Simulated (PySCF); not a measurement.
# HS (SMILES [SH]): FCI/6-31G(d) (spherical functions)

What is the vertical doublet–quartet gap of HS at FCI/6-31G* (spherical functions)? 

The results are computed with PySCF 2.14.0.

12 further runs of the same task are left out: 1 that didn't finish, 11 set aside as unsound or not needed.

**Experimental background.**

HS is a diatomic radical with a single S–H σ bond and an unpaired electron in a π orbital that is essentially a sulfur 3p lone-pair orbital. All values here are taken from reference works.

The ground-state bond length is 1.341 Å [9], in line with the usual equilibrium distance. The harmonic frequency of the same state is 2697.0 cm⁻¹ [9]; this is an older value, and later measurements run from about the same figure to some 15 cm⁻¹ above it. The bond dissociation energy D₀ is given as 3.53 eV [8], which is low against the usual value of about 3.6 eV. As a D₀, it is smaller than the well depth of a calculated potential curve by the zero-point energy, about 0.17 eV.

The bond is only weakly polar, with a dipole moment of 0.758 D [7].

Removing an electron from the π shell takes 10.4219 ± 0.0004 eV [4]. Adding one fills that shell and gives closed-shell HS⁻; the electron affinity is listed as 2.319 ± 0.01 eV [5] and as 2.314 eV [6], a difference that lies within the uncertainty of the first.

For the gas-phase enthalpy of formation, the values are 143.0 ± 0.8 kJ/mol at 298 K [3], 138.5 ± 8 kJ/mol at 298 K [2] and 145 ± 20 kJ/mol [1]. They span 6.5 kJ/mol and agree within their uncertainties, the first being much the most tightly bounded.

Sources

[1] a printed reference work, on thermochemical and electrochemical data tables
[2] a printed reference work, on heats of formation of free radicals
[3] a printed reference work, on enthalpies of formation of free radicals
[4] a printed reference work, on ionisation energies of gas-phase atoms and small molecules
[5] a printed reference work, on electron affinities from negative-ion charge transfer reactions
[6] a printed reference work, on electron affinities and ionization of atoms and molecules
[7] a printed reference work, on electric dipole moments of small molecules
[8] a printed reference work, on spectroscopic constants of diatomic molecules
[9] a printed reference work, on ab initio calculations of small molecule properties

This is context; the session makes no direct comparison.

### Step 1. The molecule

The species is HS (2 atoms), meant as a doublet with charge 0. SMILES: `[SH]`. Geometry: relaxed at PBE0-D4/def2-TZVP.

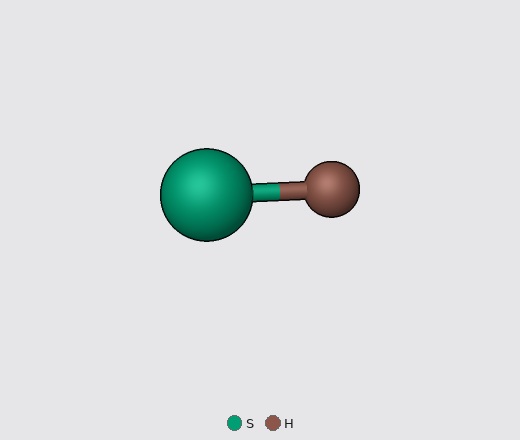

Viewed from a chosen angle; sulfur teal, hydrogen brown.

### Step 2. A single-point energy at FCI/6-31G(d) (spherical functions)

Contents of input.py:

```python
# [SH]
from pyscf import gto, mcscf

molecule = gto.Mole()
molecule.atom = '''
S      1.085761    -0.354909     0.558338
H     -1.085761     0.354909    -0.558338
'''
molecule.max_memory = 1860
molecule.basis = '6-31g*'
molecule.spin = 1
molecule.verbose = 3
molecule.unit = 'bohr'
molecule.build()

mf = molecule.ROHF()
mf.conv_tol = 1e-10
mf.kernel()
if not mf.converged:
    mf = mf.newton().run(mf.mo_coeff, mf.mo_occ)

cas = mcscf.CASCI(mf, mf.mo_coeff.shape[-1] - 5, (molecule.nelec[0] - 5, molecule.nelec[1] - 5))  # full CI above the frozen core
cas.fix_spin_(ss=0.75)
cas.kernel()
e_final = cas.e_tot
print('E(%s) = %.9f' % ('FCI', e_final))
```

Command:

```sh
$ OMP_NUM_THREADS=1 python input.py
```

Standard output:

```text
converged SCF energy = -398.058970390809
CASCI E = -398.182537508191  E(CI) = -13.0204438591414  S^2 = 0.7500000
E(FCI) = -398.182537508
```

Wall time 14 s (1 thread of AMD EPYC 7R43 (Zen 3), shared host); peak memory 0.23 GiB.

### Step 3. The quartet

Contents of calc.py:

```python
from pyscf import gto, mcscf

mol = gto.Mole()
mol.atom = 'S 0.574560 -0.187810 0.295460; H -0.574560 0.187810 -0.295460'
mol.max_memory = 1860
mol.basis = '6-31g*'
mol.verbose = 3
mol.spin = 3
mol.build()

mf = mol.ROHF()
mf.conv_tol = 1e-10
mf.kernel()
if not mf.converged:
    mf = mf.newton().run(mf.mo_coeff, mf.mo_occ)

cas = mcscf.CASCI(mf, mf.mo_coeff.shape[-1] - 5, (mol.nelec[0] - 5, mol.nelec[1] - 5))  # full CI above the frozen core
cas.fix_spin_(ss=3.75)
cas.kernel()
e_final = cas.e_tot
print('E(%s) = %.9f' % ('FCI', e_final))
```

Command:

```sh
$ OMP_NUM_THREADS=1 python calc.py
```

Standard output:

```text
converged SCF energy = -397.858722442271
CASCI E = -397.963785479168  E(CI) = -12.8016189134395  S^2 = 3.7500000
E(FCI) = -397.963785479
```

It took 7.5 s on 1 thread of AMD EPYC 7R43 (Zen 3), shared host; peak memory 0.18 GiB.

### Step 4. What came out

At FCI/6-31G* (spherical functions), 5 core orbitals frozen:

```
                                            quantity          value
                               doublet: total energy  -398.18254 Eh
       doublet: dipole moment (Hartree–Fock density)         1.07 D
doublet: correlation energy (5 core orbitals frozen)     -123.6 mEh
                               quartet: total energy  -397.96379 Eh
       quartet: dipole moment (Hartree–Fock density)         0.69 D
quartet: correlation energy (5 core orbitals frozen)     -105.1 mEh
    vertical energy of the quartet above the doublet       5.953 eV
```

At this shape the quartet lies 5.95 eV (137 kcal/mol) above the doublet.
